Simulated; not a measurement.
# doublet [B2]−: levels of theory compared

Aim: a comparison of 6 runs (U-revPBE/6-31G, UB2PLYP/6-31G, UBHLYP/6-31G, UPBE/3-21G, UPBE/6-31G, UCCSDT/6-31G) of doublet [B2]−. 

The results are computed with an electronic-structure code.

45 further runs of the same task are left out: 2 that didn't finish, 43 set aside as unsound or not needed.

**Experimental background.**

Diboron, B₂: measured properties of the free molecule

The values refer to gaseous B₂ in its triplet ground state, X ³Σg⁻, and all are taken from reference works. The bond length is given as 1.59 Å [1] and, for the equilibrium distance, as 1.589 Å [2]; the two agree to within rounding. The rotational constant Bₑ, from electronic spectroscopy, is 1.212 cm⁻¹ [4]. With the mass of ¹¹B it corresponds to the same bond length, so it is best compared with a calculation for ¹¹B₂. The harmonic stretching wavenumber ωₑ is 1051.3 cm⁻¹, also from electronic spectroscopy [4], and appears elsewhere as 1051 cm⁻¹ [3]. Anharmonicity has been removed from it, so its counterpart is a computed harmonic wavenumber, not a computed fundamental.

The bond strength is known much less closely. A bond enthalpy of 290 kJ/mol is given for B₂ → 2 B [5], a rounded textbook figure. Two older values are a dissociation energy of 3.0 ± 0.5 eV [1], which is also about 290 kJ/mol, and a D₀ of 276 ± 21 kJ/mol [6]. The three agree within the stated uncertainties, which are too wide to discriminate between calculations of good quality.

Sources

[1] a printed reference work, on molecular orbitals and bonding in diatomic molecules
[2] a printed reference work, on semiempirical orbital calculations compared with observed diatomic molecules
[3] a printed reference work, on vibrational spectra of diatomic molecules
[4] a printed reference work, on spectroscopic constants of diatomic molecules
[5] a printed reference work, on molecular orbitals of second-row diatomic molecules
[6] a printed reference work, on spatial-energy parameters and molecular dissociation energies

This is context; the session makes no direct comparison.

**1. The system as given**

The species is [B2]− (2 atoms), meant as a doublet with charge -1. SMILES of the parent species: `B#B`. Geometry: relaxed at GFN2-xTB. That shape belongs to the parent species and isn't relaxed for this state.

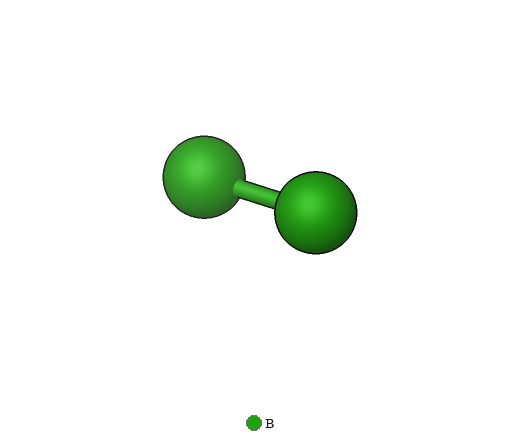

The structure, seen from a chosen angle (boron green).

**2. The energy at U-revPBE/6-31G (run 1)**

The input, input.yaml:

```yaml
crystal:
  periodic: [false, false, false]
  atoms:
    - {symbol: B, position_ang: [0.000000, 0.000000, 0.000000]}
    - {symbol: B, position_ang: [0.000000, 0.000000, 1.405120]}
basis:
  gaussian:
    orbitals: 6-31G
magnetization:
  spin_polarized: true
  initial_magnetization: 1
accuracy: high
hamiltonian:
  xc: {name: revPBE}
total_charge: -1
```

Started as:

```
dft run input.yaml --threads 1 --pin off --max-ram 2610MiB --events-out events.jsonl --progress --plain --runs-dir runs
```

Standard output:

```text
Warning: RAYON_NUM_THREADS=1 ignored (pool sized by the plan → 1); use --threads N
Functional definition: revPBE
  name "revPBE"
  parameter kappa = 1.245
  parameter beta = 0.06672455060314922
  exchange = pbe_x(kappa = kappa, mu = beta*pi^2/3)
  correlation = pbe_c(beta = beta)
406 factors; integrals over basis functions are off by at most 2.4e-9 eV
mean field evaluation 1: about -1344.1594 eV, gradient 1.9e0 eV
mean field evaluation 2: about -1344.1754 eV, gradient 1.6e0 eV
mean field evaluation 4: about -1344.2020 eV, gradient 1.6e-1 eV
mean field evaluation 8: about -1344.2008 eV, gradient 3.1e-3 eV
mean field evaluation 16: about -1344.2008 eV, gradient 4.1e-7 eV
mean field evaluation 32: about -1344.3164 eV, gradient 1.1e0 eV
mean field evaluation 64: about -1344.2008 eV, gradient 5.0e-7 eV
mean field evaluation 96: about -1344.0576 eV, gradient 7.4e-5 eV
mean field evaluation 128: about -1342.7233 eV, gradient 2.5e0 eV
mean field -1344.37109534 eV, -49.4047265062 hartree, gradient 2.1e-8 eV, S^2 1.425773; 19 other end points of the search recorded, 0 dependent functions left out
reference -1344.37109781 eV, -49.4047265971 hartree; 6, 5 occupied and 12, 13 virtual orbitals, 406 factors
Total energy: -1344.37109781 eV, -49.4047265971 hartree
```

Run time: 6.3 s. Hardware: 1 thread of Arm Neoverse N1, shared host.

**3. The energy at UB2PLYP/6-31G (run 2)**

The input, molecule.yaml:

```yaml
crystal:
  periodic: [false, false, false]
  atoms:
    - symbol: B
      position_ang: [0.000000, 0.000000, 0.000000]
    - symbol: B
      position_ang: [0.000000, 0.000000, 1.405120]
basis:
  gaussian: {orbitals: 6-31G}
magnetization: {spin_polarized: true, initial_magnetization: 1}
correlation: {frozen_orbitals: {B: 1}}
accuracy: high
hamiltonian: {xc: {name: B2PLYP}}
total_charge: -1
```

Started as:

```
dft run molecule.yaml --threads 1 --pin off --max-ram 2610MiB --events-out events.jsonl --progress --plain --runs-dir runs
```

Standard output:

```text
Warning: RAYON_NUM_THREADS=1 ignored (pool sized by the plan → 1); use --threads N
Functional definition: B2PLYP
  name "B2PLYP"
  parameter a = 0.53
  parameter c = 0.27
  exchange = (1 - a)*b88_x + a*exact_x
  correlation = (1 - c)*lyp_c + c*(mp2_os + mp2_ss)
406 factors; integrals over basis functions are off by at most 2.4e-9 eV
mean field evaluation 1: about -1340.3532 eV, gradient 4.8e0 eV
mean field evaluation 2: about -1340.3559 eV, gradient 4.8e0 eV
mean field evaluation 4: about -1340.6426 eV, gradient 3.6e-1 eV
mean field evaluation 8: about -1340.6445 eV, gradient 3.6e-3 eV
mean field evaluation 16: about -1340.6445 eV, gradient 5.8e-6 eV
mean field evaluation 32: about -1341.4411 eV, gradient 2.5e-8 eV
mean field evaluation 64: about -1341.4411 eV, gradient 3.3e-7 eV
mean field evaluation 96: about -1340.6445 eV, gradient 2.8e-8 eV
mean field evaluation 128: about -1340.5881 eV, gradient 3.2e-1 eV
mean field evaluation 160: about -1341.3145 eV, gradient 8.0e-2 eV
mean field -1341.44111283 eV, -49.2970516350 hartree, gradient 3.3e-8 eV, S^2 1.639793; 15 other end points of the search recorded, 0 dependent functions left out
2 core orbitals not correlated: weight in the atoms' cores, before any rotation towards them, 1.000 or more for the frozen orbitals, at most 0.000 for the correlated occupied ones
reference -1341.44113010 eV, -49.2970522696 hartree; 4, 3 occupied and 12, 13 virtual orbitals, 406 factors
second order -2.84786914 eV of doubles, -0.00000000 eV of singles
Total energy: -1342.21005476 eV, -49.3253097299 hartree
```

Run time: 7.5 s. Hardware: 1 thread of Arm Neoverse N1, shared host; peak memory 0.093 GiB.

Run 3 isn't shown in full; the table further down has it.

**4. The energy at UPBE/3-21G (run 4)**

The input, job.yaml:

```yaml
crystal:
  periodic: [false, false, false]
  atoms:
    - symbol: B
      position_ang: [0.000000, 0.000000, 0.000000]
    - symbol: B
      position_ang: [0.000000, 0.000000, 1.405120]
basis:
  gaussian:
    orbitals: 3-21G.json
total_charge: -1
magnetization:
  spin_polarized: true
  initial_magnetization: 1
hamiltonian:
  xc: {name: PBE}
accuracy: high
```

The basis set 3-21G is read from a file made from the Basis Set Exchange's data (not shown).

Started as:

```
dft run job.yaml --threads 1 --pin off --max-ram 2610MiB --events-out events.jsonl --progress --plain --runs-dir runs
```

Standard output:

```text
Warning: RAYON_NUM_THREADS=1 ignored (pool sized by the plan → 1); use --threads N
Functional definition: PBE
  name "PBE"
  parameter kappa = 0.804
[... 3 set-up lines as earlier in the session ...]
384 factors; integrals over basis functions are off by at most 3.4e-9 eV
mean field evaluation 1: about -1334.9689 eV, gradient 2.9e0 eV
mean field evaluation 2: about -1334.9842 eV, gradient 2.7e0 eV
mean field evaluation 4: about -1335.0533 eV, gradient 1.2e-1 eV
mean field evaluation 8: about -1335.0504 eV, gradient 3.5e-2 eV
mean field evaluation 16: about -1335.0504 eV, gradient 7.0e-7 eV
mean field evaluation 32: about -1334.3242 eV, gradient 9.8e0 eV
mean field evaluation 64: about -1335.0504 eV, gradient 1.4e-5 eV
mean field evaluation 96: about -1334.6639 eV, gradient 2.6e0 eV
mean field evaluation 128: about -1334.8101 eV, gradient 4.4e-1 eV
mean field evaluation 160: about -1334.7483 eV, gradient 8.5e-2 eV
mean field -1335.19503321 eV, -49.0675124429 hartree, gradient 1.8e-8 eV, S^2 1.385871; 19 other end points of the search recorded, 0 dependent functions left out
reference -1335.19503521 eV, -49.0675125162 hartree; 6, 5 occupied and 12, 13 virtual orbitals, 384 factors
Total energy: -1335.19503521 eV, -49.0675125162 hartree
```

Wall time 6.6 s (1 thread of Arm Neoverse N1, shared host).

Run 5 isn't shown in full; the table further down has it.

**5. The energy at UCCSDT/6-31G (run 6)**

The input, molecule.yaml:

```yaml
crystal:
  periodic: [false, false, false]
  atoms:
    - {symbol: B, position_ang: [0.000000, 0.000000, 0.000000]}
    - {symbol: B, position_ang: [0.000000, 0.000000, 1.405120]}
basis:
  gaussian: {orbitals: 6-31G}
total_charge: -1
magnetization: {spin_polarized: true, initial_magnetization: 1}
correlation: {method: ccsdt, frozen_orbitals: {B: 1}}
accuracy: high
scf: {omitted_lower_state_checks: [cluster_reference, increment]}
```

Started as:

```
dft run molecule.yaml --threads 1 --pin off --max-ram 2610MiB --events-out events.jsonl --progress --plain --runs-dir runs
```

Standard output:

```text
Warning: RAYON_NUM_THREADS=1 ignored (pool sized by the plan → 1); use --threads N
[... 21 lines left out ...]
2 core orbitals not correlated: weight in the atoms' cores, before any rotation towards them, 1.000 or more for the frozen orbitals, at most 0.000 for the correlated occupied ones
[... 56 lines left out ...]
Total energy: -1338.75430707 eV, -49.1983133446 hartree
Checks for a lower state left out: cluster_reference, increment
```

Run time: 2.9 s. Hardware: 1 thread of Arm Neoverse N1, shared host.

**6. Overview of the runs**

```tsv
run	level	frozen core orbitals	energy (Eh)	⟨S²⟩	wall time
1	U-revPBE/6-31G	–	-49.404727	1.426	6.3 s
2	UB2PLYP/6-31G	2	-49.325310	1.640	7.5 s
3	UBHLYP/6-31G	–	-49.375976	1.567	6.3 s
4	UPBE/3-21G	–	-49.067513	1.386	6.6 s
5	UPBE/6-31G	–	-49.328566	1.407	6.6 s
6	UCCSDT/6-31G	2	-49.198313	1.959	2.9 s
```

**7. Summary of results**

| quantity | value |
| --- | --- |
| run 6: total energy | -49.19831 Eh |
| run 6: correlation energy (2 core orbitals frozen) | -104.5 mEh |
| run 6: ⟨S²⟩ of the reference determinant | 1.959 |
| run 6: T1 diagnostic | 0.119 |

What this shows: Totals of different functionals can't be ranked against each other. Spin contamination of the reference: run 6 ⟨S²⟩ = 1.96, run 2 ⟨S²⟩ = 1.64, run 3 ⟨S²⟩ = 1.57, run 1 ⟨S²⟩ = 1.43, run 5 ⟨S²⟩ = 1.41, run 4 ⟨S²⟩ = 1.39. Where it is this large, the reference is a mixture of spin states, and values that rest on it are in doubt. All runs together took 36 s, the longest 7.5 s.
